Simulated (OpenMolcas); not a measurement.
# Na2 (SMILES [Na][Na]): levels of theory compared

Aim: a comparison of 4 runs (HF/ANO-S-MB, CASSCF(2,8)/ANO-S-VDZ, CASSCF(2,8)/ANO-S-VDZP, CASSCF(2,8)/ANO-S-VTZP) of Na2. 

The calculation is run with OpenMolcas 26.06.

**What is known from experiment.**

The values below are for gas-phase disodium and come from reference works.

The adiabatic ionisation energy from ZEKE spectroscopy is 39477.9 ± 1 cm⁻¹ [1]. First ionisation energies of 4.894 ± 0.003 eV [3] and 472 kJ/mol [2] agree with it within their precision. The ZEKE value connects the lowest vibrational levels of molecule and ion. Because the ion has the softer bond, it lies roughly 20 cm⁻¹ below the difference between the two potential minima. A vertical ionisation energy, computed at the neutral geometry, is a different quantity and comes out higher, since the bond lengthens markedly on ionisation.

The equilibrium bond length is 3.0789 Å from UV spectroscopy [6], and another compilation gives 3.08 Å [4]. An old compilation from 1935 has 3.07 Å, from band spectra [5]. These distances refer to the minimum of the potential curve and can be compared directly with an optimised geometry.

The harmonic stretching constant is given as 159.1 cm⁻¹ [4] and, in a 1950 compilation, as 159.23 cm⁻¹ [8]. Both compare with a computed harmonic frequency, not with the observed fundamental.

The spectroscopic dissociation energy from the ground vibrational level, D₀, is 5943 cm⁻¹ [7]. A calculated well depth should exceed it by the zero-point energy, about 80 cm⁻¹. A value of 0.731 eV [4] is lower than this D₀ by about 0.006 eV. The compiled 75 kJ/mol [2] is doubtful as a benchmark, being higher than even the well depth implied by the spectroscopic value.

The average ground-state polarizability is listed as 30 × 10⁻²⁴ cm³ [9]. This is an old value and too low; the usual one is near 40 × 10⁻²⁴ cm³.

Sources

[1] a printed reference work, on ZEKE spectroscopy and molecular ionization potentials
[2] a printed reference work, on bond dissociation and ionization energies of small molecules
[3] a printed reference work, on ionisation energies of gas-phase atoms and small molecules
[4] a printed reference work, on atomic polarizabilities and spectroscopic constants of diatomic molecules
[5] a printed reference work, on interatomic potentials and constants of diatomic molecules
[6] a printed reference work, on gas-phase molecular structures of inorganic molecules
[7] a printed reference work, on spectroscopic constants of ground-state diatomic molecules
[8] a printed reference work, on vibrational spectra and constants of diatomic molecules
[9] a printed reference work, on average electric dipole polarizabilities of molecules

The runs below aren't set against these values.

### 1 Starting point

Na2 has 2 atoms, charge 0, and is taken as a singlet. SMILES: `[Na][Na]`. Geometry: a GFN2-xTB relaxation, a rough one for these elements and not checked as a minimum.

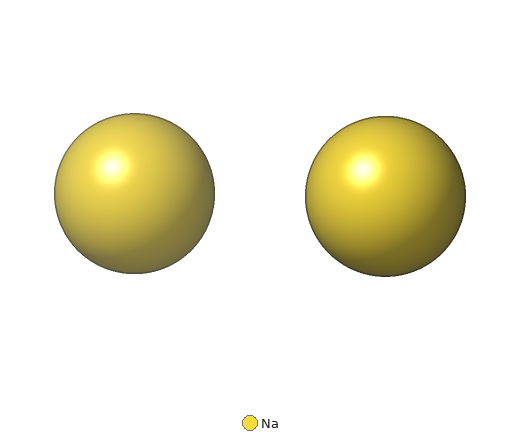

The structure, seen from a chosen angle (sodium yellow).

### 2 The energy at HF/ANO-S-MB (run 1)

Input file struct.xyz:

```xyz
2

Na     0.000000     0.000000     0.000000
Na     0.000000     0.000000     2.736820
```

Input file step1.input:

```
>>> EXPORT MOLCAS_PRINT=2
&GATEWAY
Coord=struct.xyz
Basis=ANO-S-MB
Group=NoSym
&SEWARD
&SCF
PrOrbitals=1 1
```

On the command line:

```sh
$ export MOLCAS_MEM=1860
$ pymolcas step1.input > step1.log
```

What it wrote:

```text
--- Start Module: gateway ---
[...]
--- Stop Module: gateway /rc=_RC_ALL_IS_WELL_ ---
--- Start Module: seward ---
[...]
      Basis functions           18
--- Stop Module: seward /rc=_RC_ALL_IS_WELL_ ---
--- Start Module: scf ---
[...]
       Convergence after   7 Iterations
[...]
::    Total SCF energy                               -323.6991811274
[...]
      Total spin, S                                     0.0000000000
[...]
      Total electronic charge=   22.000000
      Total            charge=   -0.000000
[...]
      Dipole Moment (debye):
      Origin of the operator (angstrom)=    0.0000    0.0000    1.3684
                   X=  2.8102E-16               Y= -6.9926E-16               Z=  5.3590E-14           Total=  5.3595E-14
      Quadrupole Moment (debye*angstrom):
[...]
--- Stop Module: scf /rc=_RC_ALL_IS_WELL_ ---
[...]
```

It took 2.6 s on 1 thread of AMD EPYC 7R43 (Zen 3), shared host; peak memory 0.37 GiB.

### 3 A single-point energy at CASSCF(2,8)/ANO-S-VDZ (RICD fitting) (run 2)

struct.xyz is that of step 2.

Input file step2.inp:

```
* Na2 CASSCF
>>> EXPORT MOLCAS_PRINT=2

&GATEWAY
  Coord = struct.xyz
  Basis = ANO-S-MB
  Group = NoSym

&SEWARD

&RASSCF
  FileOrb = $CurrDir/step1.ScfOrb
  Spin = 1
  Nactel = 2 0 0
  Inactive = 10
  Ras2 = 8
  OrbListing = Nothing
>>> COPY $Project.RunFile RUNFIL1
>>> COPY $Project.RasOrb INPORB

&GATEWAY
  Coord = struct.xyz
  Basis = ANO-S-VDZ
  Group = NoSym
  RICD

&SEWARD
>>> COPY $Project.RunFile RUNFIL2

&EXPBAS

&RASSCF
  FileOrb = $Project.ExpOrb
  Spin = 1
  Nactel = 2 0 0
  Inactive = 10
  Ras2 = 8
  OrbListing = Nothing
  OrbAppear = Compact
```

On the command line:

```sh
$ export MOLCAS_MEM=1860
$ pymolcas step2.inp > step2.log
```

What it wrote:

```text
--- Start Module: gateway ---
[...]
--- Stop Module: gateway /rc=_RC_ALL_IS_WELL_ ---
[...]
      Basis functions           18
[...]
      Number of active orbitals                  8
[...]
      Spin quantum number                      0.0
[...]
      Active orbitals                            8
[...]
      Number of CSFs                            36
[...]
      Number of root(s) required                 1
[...]
      Convergence after  4 iterations
[...]
      printout of CI-coefficients larger than  0.05 for root  1
      energy=    -323.720156
      conf/sym  11111111     Coeff  Weight
             1  20000000  -0.95984 0.92130
             3  02000000   0.16451 0.02706
             6  00200000   0.15489 0.02399
            10  00020000   0.15489 0.02399
            27  00002000   0.05980 0.00358
      Natural orbitals and occupation numbers for root  1
      sym 1:   1.842603   0.054127   0.047981   0.047981   0.007152   0.000071   0.000071   0.000012
      ************************************************************************************************************************
      *                                                    Final results                                                     *
[...]
::    RASSCF root number  1 Total energy:   -323.72015551
[...]
      Basis functions           26
[...]
--- Start Module: expbas ---
[...]
--- Stop Module: expbas /rc=_RC_ALL_IS_WELL_ ---
--- Start Module: rasscf ---
[...]
      Convergence after 18 iterations
[...]
      Natural orbitals and occupation numbers for root  1
      sym 1:   1.838182   0.050161   0.046051   0.046051   0.019196   0.000121   0.000121   0.000117
      ************************************************************************************************************************
      *                                                    Final results                                                     *
[...]
::    RASSCF root number  1 Total energy:   -323.72407485
[...]
      Total electronic charge=   22.000000
      Total            charge=   -0.000000
[...]
      Dipole Moment (debye):
      Origin of the operator (angstrom)=    0.0000    0.0000    1.3684
                   X=  2.6279E-11               Y=  1.5410E-10               Z= -4.4090E-07           Total=  4.4090E-07
      Quadrupole Moment (debye*angstrom):
[...]
--- Stop Module: rasscf /rc=_RC_ALL_IS_WELL_ ---
[...]
```

Run time: 6.9 s. Hardware: 1 thread of AMD EPYC 7R43 (Zen 3), shared host; peak memory 0.36 GiB.

Run 3 isn't shown in full; the table further down has it.

### 4 A single-point energy at CASSCF(2,8)/ANO-S-VTZP (RICD fitting) (run 4)

struct.xyz is that of step 3.

Input file step2.inp:

```
* Na2 CASSCF

&GATEWAY
 Coord = struct.xyz
 Basis = ANO-S-MB
 Group = NoSym

&SEWARD

&RASSCF
 FileOrb = $CurrDir/step1.ScfOrb
 Spin = 1
 Nactel = 2 0 0
 Inactive = 10
 Ras2 = 8
 OrbListing = Nothing
>>> COPY $Project.RunFile RUNFIL1
>>> COPY $Project.RasOrb INPORB

&GATEWAY
 Coord = struct.xyz
 Basis = ANO-S-VTZP
 Group = NoSym
 RICD

&SEWARD
>>> COPY $Project.RunFile RUNFIL2

&EXPBAS

&RASSCF
 FileOrb = $Project.ExpOrb
 Spin = 1
 Nactel = 2 0 0
 Inactive = 10
 Ras2 = 8
 OrbListing = Nothing
 OrbAppear = Compact
```

On the command line:

```sh
$ export MOLCAS_MEM=1860
$ pymolcas step2.inp > step2.log
```

What it wrote:

```text
--- Start Module: gateway ---
[...]
--- Stop Module: gateway /rc=_RC_ALL_IS_WELL_ ---
[...]
      Basis functions           18
[...]
      Number of active orbitals                  8
[...]
      Spin quantum number                      0.0
[...]
      Active orbitals                            8
[...]
      Number of CSFs                            36
[...]
      Number of root(s) required                 1
[...]
      Convergence after  4 iterations
[...]
      printout of CI-coefficients larger than  0.05 for root  1
      energy=    -323.720156
      conf/sym  11111111     Coeff  Weight
             1  20000000  -0.95984 0.92130
             3  02000000   0.16451 0.02706
             6  00200000   0.15489 0.02399
            10  00020000   0.15489 0.02399
            27  00002000   0.05980 0.00358
      Natural orbitals and occupation numbers for root  1
      sym 1:   1.842603   0.054127   0.047981   0.047981   0.007152   0.000071   0.000071   0.000012
      ************************************************************************************************************************
      *                                                    Final results                                                     *
[...]
::    RASSCF root number  1 Total energy:   -323.72015551
[...]
      Basis functions           54
[...]
--- Start Module: expbas ---
[...]
--- Stop Module: expbas /rc=_RC_ALL_IS_WELL_ ---
--- Start Module: rasscf ---
[...]
      Convergence after 18 iterations
[...]
      Natural orbitals and occupation numbers for root  1
      sym 1:   1.827996   0.048186   0.052719   0.052719   0.017749   0.000245   0.000245   0.000139
      ************************************************************************************************************************
      *                                                    Final results                                                     *
[...]
::    RASSCF root number  1 Total energy:   -323.72733993
[...]
      Total electronic charge=   22.000000
      Total            charge=   -0.000000
[...]
      Dipole Moment (debye):
      Origin of the operator (angstrom)=    0.0000    0.0000    1.3684
                   X=  7.9100E-12               Y= -4.8187E-10               Z=  3.4688E-06           Total=  3.4688E-06
      Quadrupole Moment (debye*angstrom):
[...]
--- Stop Module: rasscf /rc=_RC_ALL_IS_WELL_ ---
[...]
```

Run time: 8.4 s. Hardware: 1 thread of AMD EPYC 7R43 (Zen 3), shared host; peak memory 0.37 GiB.

### 5 The series

```
run                                  level  integral approximation   active rule  inactive  energy (Eh)  dipole moment (D) of the reference  wall time
  1                            HF/ANO-S-MB                    none             –         –  -323.699181                                0.00      2.6 s
  2   CASSCF(2,8)/ANO-S-VDZ (RICD fitting)                    RICD  full valence        10  -323.724075                                0.00      6.9 s
  3  CASSCF(2,8)/ANO-S-VDZP (RICD fitting)                    RICD  full valence        10  -323.726902                                0.00      5.4 s
  4  CASSCF(2,8)/ANO-S-VTZP (RICD fitting)                    RICD  full valence        10  -323.727340                                0.00      8.4 s
```

### 6 Outcome

```
                                                     quantity          value
                  run 4, CASSCF(2,8)/ANO-S-VTZP: total energy  -323.72734 Eh
run 4, CASSCF(2,8)/ANO-S-VTZP: dipole moment (CASSCF density)         0.00 D
```

In words: In run 1 the basis is minimal, so dipoles, gaps and forces are rough. All runs together took 23 s, the longest 8.4 s.
